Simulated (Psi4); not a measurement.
# H3Sb (SbH3) at MP2.5/def2-SVP (core potential)

Aim: the vertical singlet–triplet gap of H3Sb (SbH3) at MP2.5/def2-SVP (core potential), from 2 runs. 

The calculation is run with Psi4 1.11.

**What is known from experiment.**

The values are for the gas and come from reference works. The best established concern the shape of the molecule, a threefold-symmetric pyramid with bond angles close to 90°. Microwave spectroscopy gives an Sb–H bond length of 1.704 Å and an H–Sb–H angle of 91.6° [6]. Other compiled bond lengths are 1.7073 ± 0.0025 Å [5] and, as an effective ground-state (r₀) length, 1.71 Å [4]. Other compiled angles are 91.5° [9] and 91.7° [8]. Among these values the lengths span 0.006 Å and the angles 0.2°. The compiled rotational constant is 2.94 cm⁻¹ [4]. It fits this geometry if it refers to rotation about an axis perpendicular to the threefold axis; the constant about the threefold axis itself would be near 2.8 cm⁻¹.

The four fundamentals are equally well placed. Infrared/Raman spectroscopy of the gas puts the symmetric Sb–H stretch ν₁ at 1891 cm⁻¹ and the degenerate stretch ν₃ at 1894 cm⁻¹, so the two nearly coincide [12]. The same source gives 782 cm⁻¹ for the symmetric deformation ν₂ and 831 cm⁻¹ for the degenerate deformation ν₄ [12]. The compiled values 781.5 and 830.9 cm⁻¹ [10] are the same to within rounding. In SbD₃, ν₄ falls to 593 cm⁻¹ [11], lower by a factor of about 1.4, as expected for a motion carried almost wholly by the light atoms.

The first ionisation energy is 9.54 ± 0.03 eV [7], and the ultraviolet absorption has a maximum at 197 nm [13], or about 6.3 eV. The bond dissociation energy for H₂Sb–H is given as 288.3 kJ/mol [13]; the source heads it as a well depth, but it appears to be a dissociation enthalpy near 298 K. Against a static calculation, anharmonicity places the observed stretching fundamentals some 70 cm⁻¹ below the harmonic wavenumbers, and zero-point energy places the H₂Sb–H dissociation energy at 0 K roughly 20 kJ/mol below the well depth; the enthalpy at 298 K lies roughly 6 kJ/mol above the 0 K value.

The electric dipole moment is small. A compiled value of 0.116 D goes back to work of 1951 [15], and the 0.12 D given elsewhere [14] agrees with it to two figures.

The nuclear quadrupole coupling constants e²Qq are also old, from work of 1955. For SbH₃ they are 458.7 ± 0.8 MHz for ¹²¹Sb and 586.0 ± 0.8 MHz for ¹²³Sb [15]. For SbD₃ they are 465.4 ± 0.8 and 592.8 ± 0.8 MHz [15]. Deuteration thus raises the constant by nearly 7 MHz for either nucleus, well beyond the quoted uncertainties. In both species the ¹²³Sb constant is larger by rather more than a quarter, in keeping with the larger quadrupole moment of that nucleus.

The least settled quantity here is the enthalpy of formation of the gas from the elements. The compiled values of 34.681 kcal/mol at 298.15 K [1] and 145.11 kJ/mol [3] are the same figure in different units. Another compiled value at 298.15 K is 34 kcal/mol [2], lower by about 0.7 kcal/mol, which is more than rounding explains.

Sources

[1] a printed reference work, on standard thermochemical properties of inorganic compounds
[2] a printed reference work, on standard thermodynamic data of elements and inorganic compounds
[3] a printed reference work, on standard thermodynamic data of inorganic and small organic substances
[4] a printed reference work, on rotational constants and geometries of four-atomic molecules
[5] a printed reference work, on bonding and structure of organoarsenic and organoantimony compounds
[6] a printed reference work, on gas-phase molecular structures of inorganic molecules
[7] a printed reference work, on ionisation energies of gas-phase atoms and small molecules
[8] a printed reference work, on bond lengths and angles of gas-phase molecules
[9] a printed reference work, on XH stretching frequencies of simple hydrides
[10] a printed reference work, on vibrational frequencies and rotational constants of small molecules
[11] a printed reference work, on vibrational frequencies of pyramidal XH3 molecules
[12] a printed reference work, on spectroscopy and analysis of organoarsenic and related compounds
[13] a printed reference work, on structure and properties of AH3 type molecules
[14] a printed reference work, on dielectric and dipole properties of inorganic substances
[15] a printed reference work, on properties of arsenic, antimony and bismuth trihydrides

The runs below aren't set against these values.

### 1 The molecule

The species is H3Sb (4 atoms), typed as a singlet with charge 0. SMILES: `[H][Sb]([H])[H]`. Geometry: a GFN2-xTB relaxation, a rough one for these elements and not checked as a minimum.

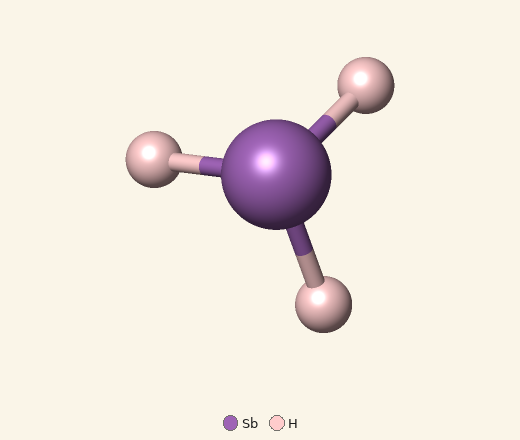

The structure, seen from a chosen angle (antimony purple, hydrogen pink).

### 2 A single-point energy at MP2.5/def2-SVP (core potential)

The input, job.in:

```
memory 1600 MB

molecule m {
  0 1
  Sb
  H 1 1.685555
  H 1 1.685208 2 88.90319
  H 1 1.686342 3 88.79031 2 -88.65656
  units angstrom
  symmetry c1
}

set globals {
  basis def2-SVP
  scf_type direct
  num_frozen_docc 4
  mp_type conv
}

e_tot, wfn = energy('mp2.5', return_wfn=True)
print_variables()
```

Run with:

```console
$ psi4 job.in job.out -n 1
```

job.out:

```text
Psi4 1.11 release

   => Loading Basis Set <=

    Name: DEF2-SVP
    Role: ORBITAL
    Keyword: BASIS

    !!!  WARNING: ECP capability is in beta. Please check occupations closely.  !!!

         ---------------------------------------------------------
                                   SCF
                              RHF Reference
                        1 Threads,   1525 MiB Core
         ---------------------------------------------------------

  ==> Geometry <==

    Molecular point group: c1
    Full point group: C1

    Geometry (in Angstrom), charge = 0, multiplicity = 1:

[... 104 lines left out ...]
   @DF-RHF iter   3:  -240.96723358890728   -1.59460e-03   2.71710e-04 ADIIS/DIIS
[... 7 lines left out ...]
  DF guess converged.
[... 40 lines left out ...]
    Final Occupation by Irrep:
[... 28 lines left out ...]
 Dipole Y            :         -2.6427222            2.5626810           -0.0800413
[... 90 lines left out ...]
  MAX_MOGRAD_CONVERGENCE        => (empty)
[... 100 lines left out ...]
	SCSN-MP2 Total Energy (a.u.)       :  -241.01215389669588
[... 42 lines left out ...]
  "MP2.5 TOTAL ENERGY"                     =>    -241.111782893801
[... 22 lines left out ...]
  "SOS-PI-MP2 TOTAL ENERGY"                =>    -241.119346118379
[... 2 lines left out ...]
  Array Variable Map:
  ----------------------------------------------------------------------------
  "CURRENT DIPOLE"                         =>      -0.081109836800 ... -0.083108260266 1 by 3
  "SCF DIPOLE"                             =>      -0.081109836800 ... -0.083108260266 1 by 3
  "SCF TOTAL ENERGIES"                     =>    -240.967495014551 ... -240.967495022953 1 by 5

    Psi4 run time: 0:00:01.61
```

Run time: 3 s. Hardware: 1 thread of Intel Xeon Platinum 8488C (Sapphire Rapids), shared host; peak memory 0.2 GiB.

### 3 The triplet at the same level

The input, run.py:

```python
import psi4

psi4.set_memory(1600000000)
psi4.set_num_threads(1)
psi4.set_output_file('psi4.out', False)

molecule = psi4.geometry("""
0 3
Sb    -0.005390     0.006960     0.745310
H      1.362810    -0.030960    -0.238400
H     -0.656650     1.191140    -0.261420
H     -0.700770    -1.167140    -0.245490
symmetry c1
""")

psi4.set_options(dict(basis='def2-SVP', reference='uhf', scf_type='direct', num_frozen_docc=4, mp_type='conv'))

result = psi4.energy("mp2.5", molecule=molecule)
print(f'total energy {result:.8f} hartree = {result * 27.211386:.5f} eV')
```

Run with:

```console
$ python run.py
```

psi4.out:

```text
Psi4 1.11 release

   => Loading Basis Set <=

    Name: DEF2-SVP
    Role: ORBITAL
    Keyword: BASIS

    !!!  WARNING: ECP capability is in beta. Please check occupations closely.  !!!

         ---------------------------------------------------------
                                   SCF
                              UHF Reference
                        1 Threads,   1525 MiB Core
         ---------------------------------------------------------

  ==> Geometry <==

    Molecular point group: c1
    Full point group: C1

    Geometry (in Angstrom), charge = 0, multiplicity = 3:

[... 104 lines left out ...]
   @DF-UHF iter   3:  -240.78472258690621   -3.17793e-03   5.46345e-04 DIIS/ADIIS
[... 8 lines left out ...]
   @DF-UHF iter  12:  -240.78620952827100    3.26643e-05   1.37772e-05 DIIS
[... 8 lines left out ...]
   @DF-UHF iter  21:  -240.78617926137611   -7.27596e-12   1.33996e-08 DIIS
[... 20 lines left out ...]
   @UHF iter  29:  -240.78616173495476   -3.97904e-12   1.21056e-08 DIIS
[... 11 lines left out ...]
   @S^2 Observed:                2.020142385E+00
[... 75 lines left out ...]
 Dipole X            :         -0.0513089            0.0321278           -0.0191811
[... 93 lines left out ...]
  MBIS_D_CONVERGENCE            => (empty)
[... 102 lines left out ...]
	MP2 Total Energy (a.u.)            :  -240.90347478253443
[... 2 lines left out ...]
	Computing MP2.5 energy using SCF MOs (Canonical MP2.5)...
	==============================================================================
	Nuclear Repulsion Energy (a.u.)    :    22.33371132874584
	SCF Energy (a.u.)                  :  -240.78616173494513
	REF Energy (a.u.)                  :  -240.78616173494513
	Alpha-Alpha Contribution (a.u.)    :    -0.01639119919882
	Alpha-Beta Contribution (a.u.)     :    -0.10307492918023
	Beta-Beta Contribution (a.u.)      :    -0.00787702440994
	0.5 Energy Correction (a.u.)       :    -0.01003010519969
	MP2.5 Correlation Energy (a.u.)    :    -0.12734315278900
	MP2.5 Total Energy (a.u.)          :  -240.91350488773412
	==============================================================================

	total time  =          1 seconds =       0.02 minutes
```

On the terminal:

```text
total energy -240.91350489 hartree = -6555.59037 eV
```

Run time: 4.5 s. Hardware: 1 thread of Intel Xeon Platinum 8488C (Sapphire Rapids), shared host; peak memory 0.2 GiB.

### 4 Outcome

Level: MP2.5/def2-SVP (core potential), 4 core orbitals frozen.

| quantity | value |
| --- | --- |
| singlet: total energy | -241.11178 Eh |
| singlet: HOMO energy (Hartree–Fock orbitals) | -9.88 eV |
| singlet: LUMO energy (Hartree–Fock orbitals) | 3.00 eV |
| singlet: HOMO–LUMO gap (Hartree–Fock orbitals) | 12.88 eV |
| singlet: correlation energy (4 core orbitals frozen) | -144.3 mEh |
| triplet: total energy | -240.91350 Eh |
| triplet: HOMO energy (Hartree–Fock orbitals) (highest over α and β) | -4.67 eV |
| triplet: LUMO energy (Hartree–Fock orbitals) (lowest over α and β) | -1.48 eV |
| triplet: correlation energy (4 core orbitals frozen) | -127.3 mEh |
| triplet: ⟨S²⟩ | 2.020 |
| vertical energy of the triplet above the singlet | 5.395 eV |

What this shows: At this shape the triplet lies 5.40 eV (124 kcal/mol) above the singlet.
